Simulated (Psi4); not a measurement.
# GeH4 (germane): DSD-PBEP86/def2-TZVP (density fitting for correlation)

What is the vertical ionisation energy of GeH4 (germane) at DSD-PBEP86/def2-TZVP (density fitting for correlation)? 

The results are computed with Psi4 1.11.

3 further runs of the same task are left out: 2 that didn't finish, 1 set aside as unsound or not needed.

**What is known from experiment.**

All the values below are taken from reference works and serve as general checks on a calculation rather than fine tests.

The Ge-H bond length of the tetrahedral molecule is given as 1.5251 Å, from infrared and Raman spectroscopy [2], and as 1.527 Å [1]. The two differ by about 0.002 Å, so either can serve as the reference for a computed geometry.

The fundamentals from vibrational spectroscopy are ν1 (a1) at 2106 cm⁻¹, ν2 (e) at 930.9 cm⁻¹, ν3 (t2) at 2113.6 cm⁻¹ and ν4 (t2) at 819.3 cm⁻¹ [3]. The antisymmetric stretch is also listed at 2114 cm⁻¹ [1]. In these older values the two stretches lie about 8 cm⁻¹ apart; later high-resolution work puts them closer still, within roughly 1 cm⁻¹, so their order is a poor test of a harmonic calculation. Against a static calculation, zero-point motion lengthens the bond by roughly 0.01 Å, and anharmonicity lowers the stretching fundamentals by roughly 80 cm⁻¹ from their harmonic values.

Soft X-ray absorption shows Ge 3p excitation lines at 124.7 and 129.7 eV [4]. These compare with energies of core-excited states, not with ground-state orbital energies.

The ⁷³Ge NMR shift is −283.7 ppm relative to Me4Ge [5], probably measured in the liquid or in solution rather than in the gas, so it is only a rough guide for the free molecule; a computed counterpart needs the shielding of both molecules at the same level of theory.

Two energies call for caution. The proton affinity, for formation of GeH5⁺, is 166.2 kcal/mol from work of 1980 [6]; it is tied to the scale of its time, and the later scale is higher. The first ionisation potential is listed as 11.33 eV [6], an old onset value well above the adiabatic threshold of about 10.5 eV from later photoionisation work, and it is not a sound reference for an adiabatic calculation.

Sources

[1] a printed reference work, on XH stretching frequencies of simple hydrides
[2] a printed reference work, on gas-phase molecular structures, bond lengths and angles
[3] a printed reference work, on vibrational frequencies of small polyatomic molecules
[4] a printed reference work, on synchrotron absorption and photoionization spectroscopy of molecules
[5] a printed reference work, on NMR chemical shifts of germanium, tin and lead
[6] a printed reference work, on gas-phase ion energetics and ionization potentials

The runs below aren't set against these values.

**1. The system as given**

The species is GeH4 (5 atoms), meant as a singlet with charge 0. SMILES: `[GeH4]`. Geometry: relaxed at PBE0-D4/def2-TZVP.

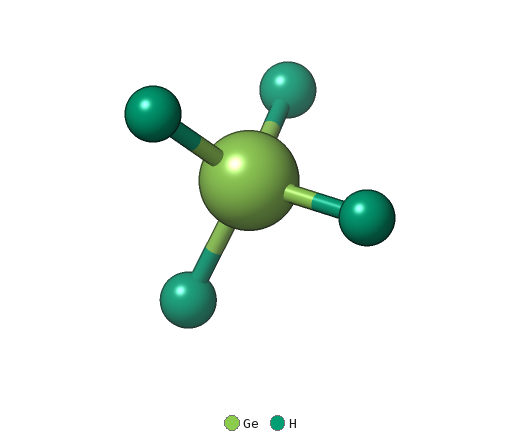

The structure, seen from a chosen angle (germanium green, hydrogen teal).

**2. The energy at DSD-PBEP86/def2-TZVP (density fitting for correlation)**

Contents of input.json:

```json
{
  "schema_name": "qcschema_input",
  "schema_version": 1,
  "molecule": {
    "schema_name": "qcschema_molecule",
    "schema_version": 2,
    "symbols": ["Ge", "H", "H", "H", "H"],
    "geometry": [0.00018897, 0.00018897, 0.0, 2.16959456, -1.42919987, 1.2861476, -2.34099272, -0.05669178, 1.70869036, -0.62209784, -1.26441575, -2.53336684, 0.79330703, 2.7503074, -0.46128215],
    "molecular_charge": 0,
    "molecular_multiplicity": 1,
    "fix_symmetry": "c1"
  },
  "driver": "energy",
  "model": {
    "method": "dsd-pbep86",
    "basis": "def2-TZVP"
  },
  "keywords": {
    "puream": true,
    "e_convergence": 1e-09,
    "d_convergence": 1e-08,
    "scf_type": "pk",
    "dft_radial_points": 99,
    "dft_spherical_points": 590,
    "num_frozen_docc": 9
  }
}
```

Command:

```sh
$ psi4 --qcschema input.json -n 1 --memory 1600MB
```

stdout:

```text
[...]
  Running in c1 symmetry.
[...]
  Nuclear repulsion =   45.420424253290960
[...]
  Multiplicity = 1
[...]
  Nalpha       = 18
  Nbeta        = 18
[...]
    Number of basis functions: 72
[...]
   @RKS iter   1: -2076.92348004287078   -2.22228e+00   4.04441e-02 DIIS/ADIIS
[...]
   @RKS iter   9: -2078.41793335238390   -7.27596e-12   3.53621e-09 DIIS
[...]
    Orbital Energies [Eh]
    ---------------------
    Doubly Occupied:
       1A   -402.957782     2A    -51.311324     3A    -45.542520
       4A    -45.542520     5A    -45.542519     6A     -6.847545
       7A     -4.889331     8A     -4.889331     9A     -4.889329
      10A     -1.483410    11A     -1.483409    12A     -1.483407
      13A     -1.480121    14A     -1.480121    15A     -0.683124
      16A     -0.432027    17A     -0.432001    18A     -0.431988
[...]
  @RKS Final Energy: -2078.41793335238390
   => Energetics <=
    Nuclear Repulsion Energy =             45.4204242532909603
    One-Electron Energy =               -2988.0702187199958644
    Two-Electron Energy =                 887.0562199271580539
    DFT Exchange-Correlation Energy =     -22.8243588128370085
    Empirical Dispersion Energy =           0.0000000000000000
    VV10 Nonlocal Energy =                  0.0000000000000000
    Total Energy =                      -2078.4179333523838977
[...]
 Multipole Moments:
 ------------------------------------------------------------------------------------
     Multipole            Electronic (a.u.)      Nuclear  (a.u.)        Total (a.u.)
 ------------------------------------------------------------------------------------
 L = 1.  Multiply by 2.5417464519 to convert [e a0] to [Debye]
 Dipole X            :          0.0007096           -0.0005051            0.0002045
 Dipole Y            :          0.0005458           -0.0004041            0.0001417
 Dipole Z            :         -0.0001263            0.0001010           -0.0000253
 Magnitude           :                                                    0.0002501
[...]
```

The result, in JSON:

```text
{
 "driver": "energy",
 "model": {
  "method": "dsd-pbep86",
  "basis": "def2-TZVP"
 },
 "success": true,
 "return_result": -2078.5585855086692,
 "properties": {
  "calcinfo_nbasis": 72,
  "calcinfo_nmo": 72,
  "calcinfo_nalpha": 18,
  "calcinfo_nbeta": 18,
  "calcinfo_natom": 5,
  "nuclear_repulsion_energy": 45.42042425329096,
  "return_energy": -2078.5585855086692,
  "scf_one_electron_energy": -2988.070218719996,
  "scf_two_electron_energy": 887.056219927158,
  "scf_xc_energy": -22.82435881283701,
  "scf_dipole_moment": [0.00020447481125340783, 0.00014170600803713185, -2.532089977863583e-05],
  "scf_total_energy": -2078.417933352384,
  "scf_iterations": 9
 }
}
```

Run time: 11 s. Hardware: 1 thread of AMD EPYC 7R43 (Zen 3), shared host; peak memory 0.84 GiB.

**3. The doublet cation at the same level**

Contents of job.inp:

```
memory 1600 MB

molecule system {
  1 2
  Ge
  H 1 r2
  H 1 r3 2 a3
  H 1 r4 2 a4 3 d4
  H 1 r5 2 a5 3 d5

  r2 = 1.534034
  r3 = 1.534065
  a3 = 109.4623
  r4 = 1.534104
  a4 = 109.46631
  d4 = -119.97844
  r5 = 1.534155
  a5 = 109.48738
  d5 = 120.00406
  symmetry c1
  no_reorient
  no_com
}

set basis def2-TZVP
set reference uks
set puream true
set e_convergence 1e-09
set d_convergence 1e-08
set scf_type pk
set dft_radial_points 99
set dft_spherical_points 590
set num_frozen_docc 9
set maxiter 100

energy('dsd-pbep86')
```

Command:

```sh
$ psi4 -i job.inp -o job.out -n 1
```

job.out:

```text
[...]
  Running in c1 symmetry.
[...]
  Nuclear repulsion =   45.420429690593423
[...]
  Multiplicity = 2
[...]
  Nalpha       = 18
  Nbeta        = 17
[...]
    Number of basis functions: 72
[...]
   @UKS iter   1: -2076.70032450837289   -1.99912e+00   3.88797e-02 DIIS/ADIIS
[...]
   @UKS iter  23: -2077.97555753469896   -1.63709e-11   5.29318e-09 DIIS
[...]
   @S^2 Observed:                7.597181593E-01
[...]
    Orbital Energies [Eh]
    ---------------------
    Alpha Occupied:
       1A   -403.260838     2A    -51.614281     3A    -45.848290
       4A    -45.844176     5A    -45.844175     6A     -7.150504
       7A     -5.200845     8A     -5.187545     9A     -5.187544
      10A     -1.795995    11A     -1.787045    12A     -1.787042
      13A     -1.776936    14A     -1.776935    15A     -1.016824
      16A     -0.811629    17A     -0.694153    18A     -0.694148
    Alpha Virtual:
      19A     -0.152473    20A     -0.122690    21A     -0.122665
      22A     -0.109132    23A      0.001561    24A      0.001564
      25A      0.017917    26A      0.066044    27A      0.066053
[...]
  @UKS Final Energy: -2077.97555753469896
   => Energetics <=
    Nuclear Repulsion Energy =             45.4204296905934228
    One-Electron Energy =               -2977.2599983422896912
    Two-Electron Energy =                 876.5993500208346632
    DFT Exchange-Correlation Energy =     -22.7353389038371070
    Empirical Dispersion Energy =           0.0000000000000000
    VV10 Nonlocal Energy =                  0.0000000000000000
    Total Energy =                      -2077.9755575346989644
[...]
 Multipole Moments:
 ------------------------------------------------------------------------------------
     Multipole            Electronic (a.u.)      Nuclear  (a.u.)        Total (a.u.)
 ------------------------------------------------------------------------------------
 L = 1.  Multiply by 2.5417464519 to convert [e a0] to [Debye]
 Dipole X            :          0.0004368           -0.0004491           -0.0000123
 Dipole Y            :          0.6963511            0.0004563            0.6968074
 Dipole Z            :         -0.2461589           -0.0001341           -0.2462930
 Magnitude           :                                                    0.7390540
[...]
```

Run time: 29 s. Hardware: 1 thread of AMD EPYC 7R43 (Zen 3), shared host; peak memory 0.84 GiB.

**4. Results**

At DSD-PBEP86/def2-TZVP (density fitting for correlation), 9 core orbitals frozen:

```
                                                                quantity           value
                                              singlet GeH4: total energy  -2078.55859 Eh
                         singlet GeH4: HOMO energy (SCF part's orbitals)       -11.76 eV
                         singlet GeH4: LUMO energy (SCF part's orbitals)         2.88 eV
                       singlet GeH4: HOMO–LUMO gap (SCF part's orbitals)        14.64 eV
                                            doublet cation: total energy  -2078.10324 Eh
doublet cation: HOMO energy (SCF part's orbitals) (highest over α and β)       -18.37 eV
 doublet cation: LUMO energy (SCF part's orbitals) (lowest over α and β)       -12.29 eV
                                                    doublet cation: ⟨S²⟩           0.760
                      vertical ionisation energy (to the doublet cation)       12.391 eV
```

In words: The vertical ionisation energy comes to 12.39 eV (286 kcal/mol). −ε(HOMO) before ionisation, 11.76 eV, is 0.64 eV below this ionisation energy.
